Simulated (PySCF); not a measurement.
**KCl (SMILES [Cl][K]): BHLYP/def2-TZVPPD**

Aim: the vertical singlet–triplet gap of KCl at BHLYP/def2-TZVPPD, from 2 runs. Input form: a Python script.

The results are computed with PySCF 2.14.0.

5 further runs of the same task are left out: 1 that didn't finish, 4 set aside as unsound or not needed.

**What is known from experiment.**

The values below come from reference works and describe the KCl monomer, not the dimer that also occurs in the vapour, nor the solid.

Thermochemistry gives the enthalpy of formation from the elements as −214.7 ± 0.4 kJ/mol at 298 K and −212.9 ± 0.4 kJ/mol at 0 K [2]. An older compilation has −215.9 kJ/mol [1]. For the bond energy, compiled thermochemical data give 101.5 kcal/mol at 298 K, for dissociation into gaseous K and Cl atoms [4]. The same figure appears elsewhere [5], beside an experimental bond energy of 101.7 kcal/mol [6]. To turn the 298 K value into a static well depth, one subtracts roughly 0.6 kcal/mol of thermal enthalpy and adds roughly 0.4 kcal/mol of zero-point energy, and a calculation without spin-orbit coupling gives a depth greater by a further 0.8 kcal/mol or so, because it misses the lowering of the chlorine atom's ground level.

Measurements of molecular geometry give an equilibrium distance of 266.7 pm for K³⁵Cl [7], also quoted as 0.267 nm [8].

Vibrational measurements place the stretch of K³⁵Cl at 279.8 cm⁻¹, labelled a fundamental [7]. The number is probably the harmonic constant instead, and is best compared with a computed harmonic wavenumber.

Measurements of the electric dipole moment give 34.28 × 10⁻³⁰ C m for K³⁵Cl [7]; other entries are 10.27 D [9] and 10.3 D [10]. Converted to the same unit, the three agree to about 0.01 D once rounding is allowed for.

Nuclear quadrupole coupling at ³⁵Cl has a magnitude of only 0.04 MHz [11], an old value given to one figure. It is tiny beside the coupling of covalently bound chlorine, as expected for a nearly spherical chloride ion.

Ionisation and electron-attachment energetics give a first ionisation energy of 8.0 ± 0.4 eV, marked as less certain [2], and an electron affinity of 0.582 ± 0.01 eV [3]. The former is thus much the looser constraint on a calculation.

Sources

[1] a printed reference work, on thermodynamic formation data of inorganic substances
[2] a printed reference work, on gas-phase ionization energies and ion thermochemistry of chlorine compounds
[3] a printed reference work, on electron affinities of molecules and radicals
[4] a printed reference work, on bond dissociation energies of gaseous molecules
[5] a printed reference work, on lone pairs, electronegativity and diatomic bond energies
[6] a printed reference work, on polar covalence and bond energies of gaseous halides
[7] a printed reference work, on ionic bonding in gas-phase alkali halide molecules
[8] a printed reference work, on ionic bonding in diatomic molecules
[9] a printed reference work, on bond lengths and dipole moments of small molecules
[10] a printed reference work, on intermolecular forces, dipole moments and molecular polarizabilities
[11] a printed reference work, on nuclear quadrupole coupling in diatomic halides

This is context; the session makes no direct comparison.

### Step 1. Starting point

The species is KCl (2 atoms), meant as a singlet with charge 0. As SMILES, `[Cl][K]`. The shape is that of a PBE0-D4/def2-TZVP optimisation.

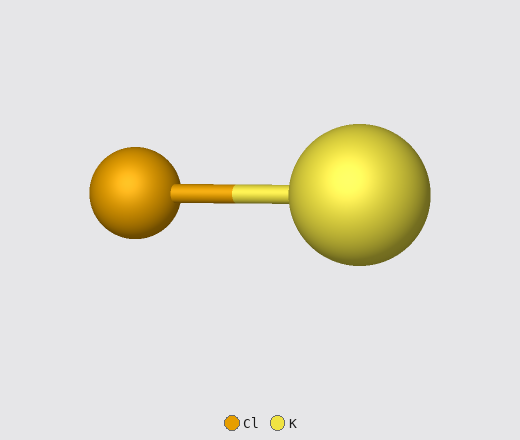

The structure, seen from a chosen angle (chlorine amber, potassium yellow).

### Step 2. The energy at BHLYP/def2-TZVPPD

The input, calc.py:

```python
from pyscf import gto, dft

molecule = gto.M(
    atom=[
    ('Cl', (1.142550, -0.405560, 0.575750)),
    ('K', (-1.142550, 0.405560, -0.575750)),
],
    verbose=3,
    basis='def2-tzvppd',
    max_memory=1860,
    charge=0,
)

myscf = dft.RKS(molecule)
myscf.xc = 'bhandhlyp'
myscf.conv_tol = 1e-10
myscf.grids.level = 5
myscf.kernel()
if not myscf.converged:
    myscf = myscf.newton().run(myscf.mo_coeff, myscf.mo_occ)

energy = myscf.e_tot
print('Final energy', energy)
```

Command:

```bash
$ OMP_NUM_THREADS=1 python calc.py
```

The program printed:

```text
converged SCF energy = -1060.2270750548
Final energy -1060.2270750547955
```

Run time: 9 s. Hardware: 1 thread of Arm Neoverse N1, shared host; peak memory 0.4 GiB.

### Step 3. The triplet

The input, job.py:

```python
from pyscf import gto, dft

molecule = gto.M(
    atom='''
Cl     2.159107    -0.766397     1.088010
K     -2.159107     0.766397    -1.088010
''',
    max_memory=1860,
    unit='bohr',
    charge=0,
    spin=2,
    basis='def2-tzvppd',
    verbose=3,
)

mf = dft.UKS(molecule)
mf.xc = 'bhandhlyp'
mf.conv_tol = 1e-10
mf.grids.level = 5
mf.kernel()
if not mf.converged:
    mf = mf.newton().run(mf.mo_coeff, mf.mo_occ)

energy = mf.e_tot
print('E = %.10f Eh' % energy)
```

Command:

```bash
$ OMP_NUM_THREADS=1 python job.py
```

The program printed:

```text
WARN: HOMO -0.0700572470076537 >= LUMO -0.418529455536442

WARN: HOMO -0.112340749556395 >= LUMO -0.247657117147156

WARN: HOMO -0.11197466923733 >= LUMO -0.224378108032347

WARN: HOMO -0.1114609298792 >= LUMO -0.224401414965779

WARN: HOMO -0.111360172743492 >= LUMO -0.223934417905085

WARN: HOMO -0.111335579571705 >= LUMO -0.223844776156227

WARN: HOMO -0.111330476705948 >= LUMO -0.223835009901883

WARN: HOMO -0.111327113277305 >= LUMO -0.223831783027208

WARN: HOMO -0.111326962248512 >= LUMO -0.223830479565343

WARN: HOMO -0.111326982248851 >= LUMO -0.223829645286809

WARN: HOMO -0.111327033831898 >= LUMO -0.223829808143346

converged SCF energy = -1060.05838567549  <S^2> = 2.004686  2S+1 = 3.0031224
E = -1060.0583856755 Eh
```

It took 17 s on 1 thread of Arm Neoverse N1, shared host; peak memory 0.41 GiB.

### Step 4. Summary of results

At BHLYP/def2-TZVPPD:

| quantity | value |
| --- | --- |
| singlet: total energy | -1060.22708 Eh |
| singlet: dipole moment | 10.45 D |
| singlet: HOMO energy | -7.23 eV |
| singlet: LUMO energy | -1.11 eV |
| singlet: HOMO–LUMO gap | 6.12 eV |
| triplet: total energy | -1060.05839 Eh |
| triplet: dipole moment | 2.26 D |
| triplet: HOMO energy (highest over α and β) | -3.03 eV |
| triplet: ⟨S²⟩ | 2.005 |
| vertical energy of the triplet above the singlet | 4.590 eV |

**Reading.** At this shape the triplet lies 4.59 eV (106 kcal/mol) above the singlet.
